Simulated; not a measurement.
# UHF/STO-3G run of PO (SMILES O=[P])

Aim: the vertical ionisation energy of PO at UHF/STO-3G, from 2 runs. 

The results are computed with an electronic-structure code.

35 further runs of the same task are left out: 35 set aside as unsound or not needed.

**Experimental background.**

Q: How long is the bond?
A: Ultraviolet spectroscopy gives an equilibrium length $r_e = 1.4759$ Å [6]. An older compiled distance is $147.4$ pm [5]. Another old value, $1.449$ Å [4], is too short: it disagrees with the rotational constant below, whereas $1.4759$ Å fits it.

Q: What is the rotational constant?
A: For $^{31}\mathrm{P}^{16}\mathrm{O}$ in its $X\,^2\Pi$ ground state, the compiled $B_e$ is $0.7337$ cm$^{-1}$ [1].

Q: How far is the ground state split?
A: The two components of $X\,^2\Pi$ lie $223.8$ cm$^{-1}$ apart, an old value read from the heads of electronic bands [8].

Q: How strongly does PO bind an electron?
A: Compiled electron affinities of the neutral radical are $1.092$ eV [3] and $1.11$ eV [2], the latter being the older value. Spin-orbit coupling lowers neutral PO by half the doublet splitting, so a calculation without it overestimates the affinity by roughly $0.01$ eV on this account.

Q: How strong is the bond?
A: The compiled bond energy is $141$ kcal/mol [7]. Zero-point vibration takes up roughly $2$ kcal/mol of the well depth, so a static calculation should give a larger figure than a dissociation energy counted from the lowest vibrational level.

Sources

[1] a printed reference work, on spectroscopic constants of diatomic molecules
[2] a printed reference work, on molecular dipole moments, polarizabilities and electron affinities
[3] a printed reference work, on electron affinities of atoms and small molecules
[4] a printed reference work, on dissociation energies and lengths of chemical bonds
[5] a printed reference work, on bond energies and lengths of gaseous monoxides
[6] a printed reference work, on gas-phase molecular structures of inorganic molecules
[7] a printed reference work, on lone pairs, electronegativity and diatomic bond energies
[8] a printed reference work, on spectroscopic constants of diatomic molecules

This is context; the session makes no direct comparison.

### 1 Starting point

PO has 2 atoms, charge 0, and is taken as a doublet. SMILES: `O=[P]`. Geometry: relaxed at PBE0-D4/def2-TZVP.

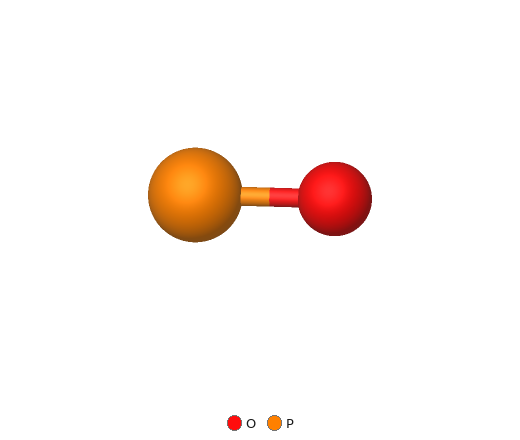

Viewed from a chosen angle; oxygen red, phosphorus orange.

### 2 A single-point energy at UHF/STO-3G

The input, molecule.yaml:

```yaml
basis:
  gaussian: {orbitals: STO-3G}
crystal:
  periodic: [false, false, false]
  atoms:
    - symbol: O
      position_ang: [0.000000, -0.000000, -0.009450]
    - symbol: P
      position_ang: [-0.000000, 0.000000, 1.464540]
magnetization: {spin_polarized: true, initial_magnetization: 1}
hamiltonian: {xc: hf}
accuracy: high
output: {orbitals: {seedname: orbitals}}
```

The run is started by

```
$ dft run molecule.yaml --threads 1 --pin off --max-ram 3480MiB --events-out events.jsonl --progress --plain --runs-dir runs
```

The program printed:

```text
Warning: RAYON_NUM_THREADS=1 ignored (pool sized by the plan → 1); use --threads N
Functional definition: HF
  name "HF"
  exchange = exact_x
  correlation = 0
224 factors; integrals over basis functions are off by at most 2.4e-8 eV
mean field evaluation 1: about -11172.6581 eV, gradient 1.7e1 eV
mean field evaluation 2: about -11172.6917 eV, gradient 1.7e1 eV
mean field evaluation 4: about -11175.0603 eV, gradient 1.1e0 eV
mean field evaluation 8: about -11175.0741 eV, gradient 1.2e-1 eV
mean field evaluation 16: about -11175.2930 eV, gradient 2.2e-4 eV
mean field evaluation 32: about -11174.0775 eV, gradient 3.6e0 eV
mean field evaluation 64: about -11164.5360 eV, gradient 1.4e1 eV
mean field evaluation 96: about -11173.4201 eV, gradient 8.9e0 eV
mean field evaluation 128: about -11175.6430 eV, gradient 4.8e-8 eV
mean field -11175.64303633 eV, -410.6973064623 hartree, gradient 4.8e-8 eV, S^2 1.306091; 7 other end points of the search recorded, 0 dependent functions left out
reference -11175.64303633 eV, -410.6973064623 hartree; 12, 11 occupied and 2, 3 virtual orbitals, 224 factors
Total energy: -11175.64303633 eV, -410.6973064623 hartree
```

Wall time 0.12 s (1 thread of Arm Neoverse V2, shared host).

### 3 The singlet cation

The input, input.yaml:

```yaml
basis:
  gaussian:
    orbitals: STO-3G
crystal:
  periodic: [false, false, false]
  atoms:
    - {symbol: O, position_ang: [0.000000, -0.000000, -0.009450]}
    - {symbol: P, position_ang: [-0.000000, 0.000000, 1.464540]}
total_charge: 1
hamiltonian:
  xc: hf
accuracy: high
output:
  orbitals: {seedname: orbitals}
```

The run is started by

```
$ dft run input.yaml --threads 1 --pin off --max-ram 3480MiB --events-out events.jsonl --progress --plain --runs-dir runs
```

The program printed:

```text
Warning: RAYON_NUM_THREADS=1 ignored (pool sized by the plan → 1); use --threads N
Functional definition: HF
  name "HF"
  exchange = exact_x
  correlation = 0
224 factors; integrals over basis functions are off by at most 2.4e-8 eV
mean field evaluation 1: about -11159.5012 eV, gradient 4.9e1 eV
mean field evaluation 2: about -11159.5223 eV, gradient 4.9e1 eV
mean field evaluation 4: about -11170.0580 eV, gradient 6.4e0 eV
mean field evaluation 8: about -11170.1606 eV, gradient 4.7e-2 eV
mean field -11170.16061801 eV, -410.4958313051 hartree, gradient 6.9e-8 eV, S^2 0.000000; 0 other end points of the search recorded, 0 dependent functions left out
reference -11170.16061801 eV, -410.4958313051 hartree; 11, 11 occupied and 3, 3 virtual orbitals, 224 factors
Total energy: -11170.16061801 eV, -410.4958313051 hartree
```

Wall time 0.06 s (1 thread of Arm Neoverse V2, shared host).

### 4 Summary of results

Level: UHF/STO-3G.

| quantity | value |
| --- | --- |
| doublet PO: total energy | -410.69731 Eh |
| doublet PO: HOMO energy (highest over α and β) | -5.12 eV |
| doublet PO: LUMO energy (lowest over α and β) | 7.66 eV |
| doublet PO: ⟨S²⟩ | 1.306 |
| singlet cation: total energy | -410.49583 Eh |
| singlet cation: HOMO energy | -21.02 eV |
| singlet cation: LUMO energy | -4.85 eV |
| singlet cation: HOMO–LUMO gap | 16.17 eV |
| vertical ionisation energy (to the singlet cation) | 5.482 eV |

**Reading.** Removing an electron at fixed nuclei costs 5.48 eV (126 kcal/mol). Only the singlet of the ionised species was computed; a triplet could lie lower. In a minimal basis such a difference can be off by several eV, whatever the method. ⟨S²⟩ (doublet PO) is 1.31 where a pure doublet has 0.75: the reference is spin-contaminated.
